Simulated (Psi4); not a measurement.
# CCSD(T)/cc-pVTZ run of AsH3 (arsine)

Aim: the vertical singlet–triplet gap of AsH3 (arsine) at CCSD(T)/cc-pVTZ, from 2 runs. 

The calculation is run with Psi4 1.11.

3 further runs of the same task are left out: 1 that didn't finish, 2 set aside as unsound or not needed.

**What is known from experiment.**

The values below, all compiled in reference works, refer to gaseous AsH₃ unless AsD₃ is named. The equilibrium As–H distance from microwave and infrared spectroscopy is 1.511 Å, with an equilibrium H–As–H angle of 92.1° [7]; this geometry is the direct counterpart of an optimised structure. Other compiled distances are 152 pm [6] and 1.5192 ± 0.002 Å, the latter being the lower end of a reported range [5]. Other values for the angle are 91.8° [8] and 91.6° [9]. A rotational constant of 3.723 cm⁻¹ is also listed [15], but it is an old value and lies below the usual B₀, near 3.75 cm⁻¹. The dipole moment is given as 0.22 D [13], which agrees with the usual value, and as 0.20 D [14], which is slightly low. The ⁷⁵As quadrupole coupling constant e²Qq is −160.1 ± 0.4 MHz in AsH₃ and −165.9 ± 0.4 MHz in AsD₃ [13]. Both are old values, and later work on AsH₃ gives a magnitude larger by roughly 2 to 3 MHz, well outside the quoted uncertainty.

The fundamentals of AsH₃ are listed as ν₁ = 2116, ν₂ = 905, ν₃ = 2123 and ν₄ = 1003 cm⁻¹ [13]. A second set, from infrared and Raman spectra of the gas, has ν₁ = 2122, ν₂ = 906 and ν₄ = 1005 cm⁻¹ [12]. For ν₁ the lower value is the closer to modern work, while both values of ν₄ are a few cm⁻¹ too high. For AsD₃ the fundamentals are ν₁ = 1523, ν₂ = 660, ν₃ = 1529 and ν₄ = 714 cm⁻¹ [13]. Anharmonicity matters most for the stretches: harmonic frequencies should lie above the observed ones by roughly 90 cm⁻¹ in AsH₃ and by about half as much in AsD₃. Ultraviolet photoelectron spectroscopy gives two sets of energies for ionisation from the 2a₁ orbital, which leaves the ion in its ²A₁ state. The adiabatic values are 9.89 ± 0.01 and 10.06 ± 0.03 eV, and the vertical ones 10.51 ± 0.01 and 10.58 ± 0.02 eV [11]. The adiabatic pair thus differs by 0.17 eV, far more than the stated uncertainties. For the ²E ion state the adiabatic and vertical energies are 11.9 ± 0.1 and 12.9 ± 0.1 eV [11]. The ultraviolet absorption of the neutral molecule has a maximum at 183 nm [10]. The enthalpy of formation from the elements at 298 K is 15.88 kcal/mol [1], also given as 15.9 kcal/mol [2]; at 0 K it is 17.70 kcal/mol [3]. The standard molar entropy at 298.15 K is 222.78 J/(mol K) [4]. The dissociation energy of the H₂As–H bond is listed as 319.2 kJ/mol [10], which is best read as a bond enthalpy near room temperature. A static well depth would be higher by roughly 20 kJ/mol, mainly because zero-point energy is lost when the bond breaks.

Sources

[1] a printed reference work, on standard thermochemical properties of inorganic compounds
[2] a printed reference work, on standard thermodynamic properties of elements and inorganic compounds
[3] a printed reference work, on standard thermochemical data for arsenic and barium compounds
[4] a printed reference work, on thermodynamic functions of common elements and compounds
[5] a printed reference work, on bonding and structure of organoarsenic and organoantimony compounds
[6] a printed reference work, on bonding and hybridisation in main-group hydrides
[7] a printed reference work, on gas-phase structures of small inorganic molecules
[8] a printed reference work, on bond lengths and angles of gas-phase molecules
[9] a printed reference work, on XH stretching frequencies of simple hydrides
[10] a printed reference work, on structure and properties of AH3 type molecules
[11] a printed reference work, on ultraviolet photoelectron ionization energies of small molecules
[12] a printed reference work, on spectroscopy and analysis of organoarsenic and related compounds
[13] a printed reference work, on properties of arsenic, antimony and bismuth trihydrides
[14] a printed reference work, on dipole moments and liquid properties of inorganic substances
[15] a printed reference work, on rotational constants and geometries of four-atomic molecules

This is context; the session makes no direct comparison.

**1. Starting point**

The species is AsH3 (4 atoms), meant as a singlet with charge 0. SMILES: `[AsH3]`. The coordinates come from a PBE0-D4/def2-TZVP relaxation.

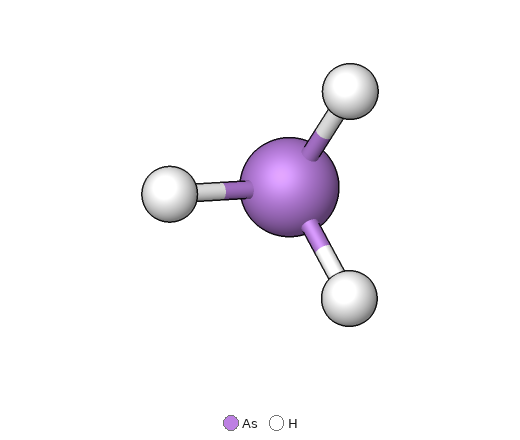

The structure, seen from a chosen angle (arsenic purple, hydrogen white).

**2. The energy at CCSD(T)/cc-pVTZ**

Contents of ash3.xyz:

```xyz
4
AsH3
As    -0.215800     0.487600    -0.346000
H      0.349900     0.630300     1.059400
H     -1.068000    -0.705500     0.061100
H      0.933900    -0.412500    -0.774500
```

Contents of calc.py:

```python
import psi4

psi4.set_memory('1600 MB')
psi4.set_num_threads(1)
psi4.set_output_file('run.log', False)

with open('ash3.xyz') as f:
    atoms = ''.join(f.readlines()[2:])
m = psi4.geometry('0 1\n' + atoms + 'symmetry c1\nno_reorient\nno_com')

options = {'puream': True, 'e_convergence': 1e-09, 'd_convergence': 1e-08, 'scf_type': 'pk', 'num_frozen_docc': 9}
psi4.set_options(options)

e_tot, wfn = psi4.energy("ccsd(t)/cc-pVTZ", return_wfn=True)
print(f'total energy {e_tot:.8f} hartree = {e_tot * 27.211386:.5f} eV')
```

The run is started by

```sh
$ python calc.py
```

run.log:

```text
[...]
  Running in c1 symmetry.
[...]
  Nuclear repulsion =   35.153177936618192
[...]
  Multiplicity = 1
[...]
  Nalpha       = 18
  Nbeta        = 18
[...]
    Number of basis functions: 85
[...]
   @RHF iter   1: -2235.12870006733510   -2.94741e+00   2.13088e-02 ADIIS/DIIS
[...]
   @RHF iter  10: -2235.97338561422475    9.09495e-13   3.76173e-09 DIIS
[...]
    Orbital Energies [Eh]
    ---------------------
    Doubly Occupied:
       1A   -432.571805     2A    -56.296153     3A    -50.140825
       4A    -50.140825     5A    -50.140171     6A     -8.018915
       7A     -5.873308     8A     -5.873308     9A     -5.869756
      10A     -2.107643    11A     -2.107643    12A     -2.103238
      13A     -2.103238    14A     -2.100361    15A     -0.830167
      16A     -0.494782    17A     -0.494777    18A     -0.381575
[...]
  @RHF Final Energy: -2235.97338561422475
   => Energetics <=
    Nuclear Repulsion Energy =             35.1531779366181922
    One-Electron Energy =               -3186.9561448102963368
    Two-Electron Energy =                 915.8295812594533345
    Total Energy =                      -2235.9733856142247532
[...]
 Multipole Moments:
 ------------------------------------------------------------------------------------
     Multipole            Electronic (a.u.)      Nuclear  (a.u.)        Total (a.u.)
 ------------------------------------------------------------------------------------
 L = 1.  Multiply by 2.5417464519 to convert [e a0] to [Debye]
 Dipole X            :         13.0963240          -13.0496927            0.0466312
 Dipole Y            :        -29.5910065           29.4855857           -0.1054208
 Dipole Z            :         20.9978480          -20.9230477            0.0748004
 Magnitude           :                                                    0.1374158
[...]
      * MP2 total energy                      = -2236.205099511611024
[...]
      * CCSD total energy                     = -2236.228133142563365
[...]
      * CCSD(T) total energy                  = -2236.237243593742733
```

Standard output:

```text
total energy -2236.23724359 hartree = -60851.11482 eV
```

It took 23 s on 1 thread of Intel Xeon 6975P-C (Granite Rapids), shared host; peak memory 1.1 GiB.

**3. The triplet at the same level**

Contents of input.in:

```
memory 1.6 GB

molecule geom {
  0 3
  As    -0.215800     0.487600    -0.346000
  H      0.349900     0.630300     1.059400
  H     -1.068000    -0.705500     0.061100
  H      0.933900    -0.412500    -0.774500
  symmetry c1
}

set globals {
  basis           cc-pVTZ
  reference       uhf
  puream          true
  e_convergence   1e-09
  d_convergence   1e-08
  scf_type        pk
  num_frozen_docc 9
  maxiter         100
}

result = energy('ccsd(t)')
```

The run is started by

```sh
$ psi4 -i input.in -o input.out -n 1
```

input.out:

```text
[...]
  Running in c1 symmetry.
[...]
  Nuclear repulsion =   35.153177936618192
[...]
  Multiplicity = 3
[...]
  Nalpha       = 19
  Nbeta        = 17
[...]
    Number of basis functions: 85
[...]
   @UHF iter   1: -2235.07505070180923   -2.89376e+00   2.01339e-02 ADIIS/DIIS
[...]
   @UHF iter  21: -2235.77266935474881    9.09495e-13   4.78920e-09 DIIS
[...]
   @S^2 Observed:                2.019160357E+00
[...]
    Orbital Energies [Eh]
    ---------------------
    Alpha Occupied:
       1A   -432.621360     2A    -56.343060     3A    -50.190088
       4A    -50.187802     5A    -50.187556     6A     -8.070189
       7A     -5.929768     8A     -5.922204     9A     -5.921065
      10A     -2.160683    11A     -2.159113    12A     -2.157881
      13A     -2.150426    14A     -2.149198    15A     -0.886387
      16A     -0.549125    17A     -0.534730    18A     -0.493369
      19A     -0.164780
    Alpha Virtual:
      20A      0.096841    21A      0.121467    22A      0.271288
      23A      0.274469    24A      0.275544    25A      0.349009
[...]
  @UHF Final Energy: -2235.77266935474881
   => Energetics <=
    Nuclear Repulsion Energy =             35.1531779366181922
    One-Electron Energy =               -3185.2405925426528484
    Two-Electron Energy =                 914.3147452512857853
    Total Energy =                      -2235.7726693547488139
  UHF NO Occupations:
  HONO-2 :   17  A 1.9949258
  HONO-1 :   18  A 1.0000000
[...]
 Multipole Moments:
 ------------------------------------------------------------------------------------
     Multipole            Electronic (a.u.)      Nuclear  (a.u.)        Total (a.u.)
 ------------------------------------------------------------------------------------
 L = 1.  Multiply by 2.5417464519 to convert [e a0] to [Debye]
 Dipole X            :         -0.9262693            0.8719188           -0.0543505
 Dipole Y            :          2.0311976           -1.9702011            0.0609965
 Dipole Z            :         -1.4499561            1.3979791           -0.0519770
 Magnitude           :                                                    0.0968306
[...]
      * MP2 total energy                      = -2235.981058300446421
[...]
      * CCSD total energy                     = -2236.006331904429771
[...]
      * CCSD(T) total energy                     = -2236.014845631116714
[...]
```

Wall time 60 s (1 thread of Intel Xeon 6975P-C (Granite Rapids), shared host); peak memory 1.1 GiB.

**4. What came out**

Level: CCSD(T)/cc-pVTZ, 9 core orbitals frozen.

| quantity | value |
| --- | --- |
| singlet: total energy | -2236.23724 Eh |
| singlet: HOMO energy (Hartree–Fock orbitals) | -10.38 eV |
| singlet: LUMO energy (Hartree–Fock orbitals) | 3.57 eV |
| singlet: HOMO–LUMO gap (Hartree–Fock orbitals) | 13.96 eV |
| singlet: correlation energy (9 core orbitals frozen) | -263.9 mEh |
| singlet: (T) correction | -9.11 mEh |
| singlet: T1 diagnostic | 0.011 |
| triplet: total energy | -2236.01485 Eh |
| triplet: HOMO energy (Hartree–Fock orbitals) (highest over α and β) | -4.48 eV |
| triplet: LUMO energy (Hartree–Fock orbitals) (lowest over α and β) | -1.15 eV |
| triplet: correlation energy (9 core orbitals frozen) | -242.2 mEh |
| triplet: (T) correction | -8.51 mEh |
| triplet: ⟨S²⟩ of the reference determinant | 2.019 |
| triplet: T1 diagnostic | 0.018 |
| vertical energy of the triplet above the singlet | 6.052 eV |

At this shape the triplet lies 6.05 eV (140 kcal/mol) above the singlet. The triples (singlet) make up 3.5 % of the correlation energy. The triples (triplet) make up 3.5 % of the correlation energy.
